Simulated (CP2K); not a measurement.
# Pade/SZV-MOLOPT-SR-GTH (core potential) run of NaF (SMILES [F][Na])

What is the vertical ionisation energy of NaF at Pade/SZV-MOLOPT-SR-GTH (core potential)? 

The calculation is run with CP2K 2026.2.

8 further runs of the same task are left out: 7 that didn't finish, 1 set aside as unsound or not needed.

**Experimental background.**

All values here are compiled ones from reference works and refer to the gas-phase monomer, not to the rock-salt crystal, where the Na–F distance is much longer, nor to the dimer Na₂F₂, which is also present in the vapour. They serve as general benchmarks rather than fine tests.

Structural measurements give the equilibrium Na–F distance, listed as 192.6 pm [2] and as 1.93 Å [1]; the second agrees with the first after rounding.

Vibrational spectroscopy gives a harmonic stretching wavenumber of 536 cm⁻¹ for the gas-phase molecule [7]. Another compilation has 536.1 cm⁻¹ and calls it the fundamental [2], but this too is most probably the harmonic constant. The distinction matters for a calculation, because anharmonicity places the fundamental of NaF below its harmonic wavenumber by roughly 7 cm⁻¹, far more than the last digit quoted.

Electrical measurements give the dipole moment, which is large, as expected for a strongly ionic molecule. The compiled magnitudes are 8.12 D [1] and 8.16 D [6], with a further entry of 27.22 × 10⁻³⁰ C m [2], which is equivalent to the higher of the two. The difference of 0.04 D, or about half a per cent, is probably not scatter: the lower value appears to refer to the equilibrium distance and the higher to the vibrational ground state.

Thermochemical data give the enthalpy of formation of the gas from the elements as −69.2 kcal/mol at 298.15 K [8]; this is an old compiled value. For the energy needed to break the bond, the tabulated figures are 113.9 kcal/mol [4], 114.5 kcal/mol [5] and 115 kcal/mol [3]. These three span 1.1 kcal/mol, or about one per cent of the bond energy.

Sources

[1] a printed reference work, on thermodynamic properties and molecular dipole moments tables
[2] a printed reference work, on ionic bonding in gas-phase alkali halide molecules
[3] a printed reference work, on lone pairs, electronegativity and diatomic bond energies
[4] a printed reference work, on bonding in heteronuclear diatomic molecules
[5] a printed reference work, on polar covalence and bond energies of gaseous halides
[6] a printed reference work, on bond lengths and dipole moments of small molecules
[7] a printed reference work, on vibrational frequencies versus valence and coordination number
[8] a printed reference work, on thermodynamic tables of gaseous halides and elements

This is context; the session makes no direct comparison.

## 1. Starting point

The species is NaF (2 atoms), meant as a singlet with charge 0. As SMILES, `[F][Na]`. Geometry: relaxed at PBE0-D4/def2-TZVP.

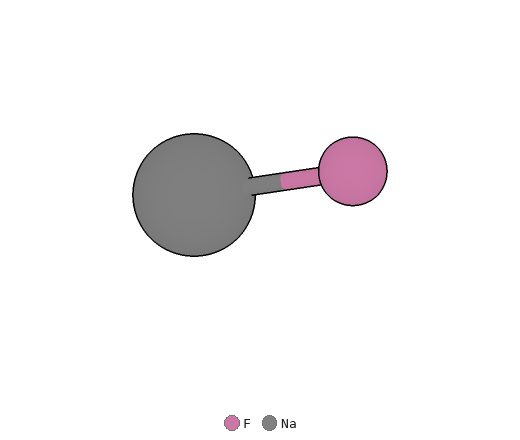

The structure, seen from a chosen angle (fluorine pink, sodium grey).

## 2. The energy at Pade/SZV-MOLOPT-SR-GTH (core potential)

molecule.inp

```
&FORCE_EVAL
  METHOD QS
  &DFT
    BASIS_SET_FILE_NAME BASIS_MOLOPT
    POTENTIAL_FILE_NAME GTH_POTENTIALS
    &QS
      METHOD GPW
      EPS_DEFAULT 1.0E-10
    &END
    &MGRID
      CUTOFF 400
      REL_CUTOFF 50
      NGRIDS 4
    &END
    &POISSON
      PERIODIC NONE
      POISSON_SOLVER MULTIPOLE
    &END
    &SCF
      SCF_GUESS ATOMIC
      EPS_SCF 1.0E-06
      MAX_SCF 40
      &OT
        MINIMIZER DIIS
        PRECONDITIONER FULL_ALL
      &END
      &OUTER_SCF
        EPS_SCF 1.0E-06
        MAX_SCF 8
      &END
    &END
    &XC
      &XC_FUNCTIONAL PADE
      &END
    &END
    &PRINT
      &MOMENTS
        PERIODIC F
        REFERENCE COM
        MAX_MOMENT 1
      &END
      &MO_CUBES
        NLUMO 5
        NHOMO -1
        WRITE_CUBE F
      &END
      &HIRSHFELD OFF
      &END
    &END
  &END
  &SUBSYS
    &CELL
      ABC 11 9.9 10.2
      PERIODIC NONE
    &END
    &COORD
      F      4.681150     5.220200     4.675550
      Na     6.318850     4.679800     5.524450
    &END
    &KIND F
      BASIS_SET SZV-MOLOPT-SR-GTH-q7
      POTENTIAL GTH-PADE-q7
    &END
    &KIND Na
      BASIS_SET SZV-MOLOPT-SR-GTH-q9
      POTENTIAL GTH-PADE-q9
    &END
  &END
&END
&GLOBAL
  PROJECT molecule
  RUN_TYPE ENERGY
  PRINT_LEVEL MEDIUM
&END
```

Command:

```sh
$ OMP_NUM_THREADS=1 cp2k.psmp molecule.inp > molecule.out
```

Log:

```text
CP2K| version string:                                       CP2K version 2026.2
[...]
 GLOBAL| Method name                                                        CP2K
[...]
 GLOBAL| Run type                                                         ENERGY
[...]
 DFT| Spin restricted Kohn-Sham (RKS) calculation                            RKS
 DFT| Multiplicity                                                             1
[...]
 DFT| Charge                                                                   0
[...]
 FUNCTIONAL| PADE:
 QS| Method:                                                                 GPW
[...]
 QS| Density cutoff [a.u.]:                                                200.0
[...]
 QS| Relative density cutoff [a.u.]:                                        25.0
[...]
                             - Atoms:                                          2
[...]
                             - Spherical basis functions:                      9
[...]
 Number of electrons:                                                         16
[...]
     1 OT DIIS     0.15E+00    0.3     0.90263955       -70.3241751891 -7.03E+01
[...]
    13 OT DIIS     0.15E+00    0.4     0.00000064       -71.8450608568 -1.53E-11
  *** SCF run converged in    13 steps ***
[...]
  Overlap energy of the core charge distribution:               0.00000000000000
  Self energy of the core charge distribution:               -190.19705252732064
  Core Hamiltonian energy:                                     52.85773002741193
  Hartree energy:                                              77.16494099065454
  Exchange-correlation energy:                                -11.67067934757848
  Total energy:                                               -71.84506085683263
[...]
                     Mulliken Population Analysis
 #  Atom  Element  Kind  Atomic population                           Net charge
       1     F        1          7.607318                             -0.607318
       2     Na       2          8.392682                              0.607318
 # Total charge                             16.000000                 -0.000000
[...]
  Dipole moment [Debye]
    X=  0.4674550E+01 Y= -0.1543207E+01 Z=  0.2423481E+01  Total=      5.4869088
[...]
 HOMO - LUMO gap [eV] :    1.222229
 ENERGY| Total FORCE_EVAL ( QS ) energy [hartree]            -71.845060856832632
[...]
```

Wall time 22 s (1 thread of Arm Neoverse V1, shared host); peak memory 0.77 GiB.

## 3. The doublet cation, same level

gas.inp

```
&GLOBAL
  PROJECT_NAME gas
  RUN_TYPE ENERGY
  PRINT_LEVEL MEDIUM
&END GLOBAL

&FORCE_EVAL
  METHOD QUICKSTEP
  &DFT
    BASIS_SET_FILE_NAME BASIS_MOLOPT
    POTENTIAL_FILE_NAME GTH_POTENTIALS
    CHARGE 1
    MULTIPLICITY 2
    UKS T
    # Quickstep
    &QS
      METHOD GPW
      EPS_DEFAULT 1.0E-10
    &END QS
    &MGRID
      CUTOFF 400
      REL_CUTOFF 50
      NGRIDS 4
    &END MGRID
    # isolated system
    &POISSON
      PERIODIC NONE
      POISSON_SOLVER MULTIPOLE
    &END POISSON
    # self-consistent field
    &SCF
      SCF_GUESS ATOMIC
      EPS_SCF 1.0E-06
      MAX_SCF 40
      &OT ON
        MINIMIZER CG
        PRECONDITIONER FULL_SINGLE_INVERSE
        LINESEARCH 3PNT
      &END OT
      &OUTER_SCF
        EPS_SCF 1.0E-06
        MAX_SCF 10
      &END OUTER_SCF
    &END SCF
    # exchange and correlation
    &XC
      &XC_FUNCTIONAL PADE
      &END XC_FUNCTIONAL
    &END XC
    # extra output
    &PRINT
      &MOMENTS
        PERIODIC F
        REFERENCE COM
        MAX_MOMENT 1
      &END MOMENTS
      &MO_CUBES
        NLUMO 5
        NHOMO -1
        WRITE_CUBE F
      &END MO_CUBES
      &HIRSHFELD OFF
      &END HIRSHFELD
    &END PRINT
  &END DFT
  &SUBSYS
    # box in angstrom
    &CELL
      ABC [angstrom] 11 9.9 10.2
      PERIODIC NONE
    &END CELL
    &COORD
      F     -0.804100     0.240100    -0.422400
      Na     0.833600    -0.300300     0.426500
    &END COORD
    &TOPOLOGY
      &CENTER_COORDINATES
      &END CENTER_COORDINATES
    &END TOPOLOGY
    &KIND F
      BASIS_SET SZV-MOLOPT-SR-GTH-q7
      POTENTIAL GTH-PADE-q7
    &END KIND
    &KIND Na
      BASIS_SET SZV-MOLOPT-SR-GTH-q9
      POTENTIAL GTH-PADE-q9
    &END KIND
  &END SUBSYS
&END FORCE_EVAL
```

Command:

```sh
$ OMP_NUM_THREADS=1 cp2k.psmp -i gas.inp -o gas.out
```

Log:

```text
CP2K| version string:                                       CP2K version 2026.2
[...]
 GLOBAL| Method name                                                        CP2K
[...]
 GLOBAL| Run type                                                         ENERGY
[...]
 DFT| Spin unrestricted (spin-polarized) Kohn-Sham calculation               UKS
 DFT| Multiplicity                                                             2
[...]
 DFT| Charge                                                                   1
[...]
 FUNCTIONAL| PADE:
 QS| Method:                                                                 GPW
[...]
 QS| Density cutoff [a.u.]:                                                200.0
[...]
 QS| Relative density cutoff [a.u.]:                                        25.0
[...]
                             - Atoms:                                          2
[...]
                             - Spherical basis functions:                      9
[...]
 Number of electrons:                                                          8
[...]
     1 OT CG       0.64E-01    0.7     0.45057165       -69.5490871933 -6.95E+01
[...]
     6 OT CG       0.48E-01    0.8     0.00000095       -71.5215138703 -6.57E-12
  *** SCF run converged in     6 steps ***
[...]
  Overlap energy of the core charge distribution:               0.00000000000000
  Self energy of the core charge distribution:               -190.19705252732064
  Core Hamiltonian energy:                                     51.18613550263220
  Hartree energy:                                              78.64528541655378
  Exchange-correlation energy:                                -11.15588226218186
  Total energy:                                               -71.52151387031653
[...]
                     Mulliken Population Analysis
 #  Atom  Element  Kind  Atomic population (alpha,beta) Net charge  Spin moment
       1     F        1         3.996760     2.994032     0.009208     1.002729
       2     Na       2         4.003240     4.005968     0.990792    -0.002729
 # Total charge and spin        8.000000     7.000000     1.000000     1.000000
[...]
  Dipole moment [Debye]
    X=  0.3521723E+01 Y= -0.1162609E+01 Z=  0.1826170E+01  Total=      4.1338953
[...]
 HOMO - LUMO gap [eV] :    0.113527
 ENERGY| Total FORCE_EVAL ( QS ) energy [hartree]            -71.521513870316525
[...]
```

Wall time 5.9 min (1 thread of Arm Neoverse V1, shared host); peak memory 0.84 GiB.

## 4. What came out

At Pade/SZV-MOLOPT-SR-GTH (core potential):

```
                                          quantity         value
                         singlet NaF: total energy  -71.84506 Eh
                        singlet NaF: dipole moment        5.49 D
                          singlet NaF: HOMO energy      -2.34 eV
                          singlet NaF: LUMO energy      -1.12 eV
                        singlet NaF: HOMO–LUMO gap       1.22 eV
                      doublet cation: total energy  -71.52151 Eh
doublet cation: HOMO energy (highest over α and β)     -17.41 eV
 doublet cation: LUMO energy (lowest over α and β)     -17.29 eV
                              doublet cation: ⟨S²⟩         0.750
vertical ionisation energy (to the doublet cation)      8.804 eV
```

The vertical ionisation energy comes to 8.80 eV (203 kcal/mol). −ε(HOMO) before ionisation, 2.34 eV, is 6.46 eV below this ionisation energy. In a minimal basis such a difference can be off by several eV, whatever the method.
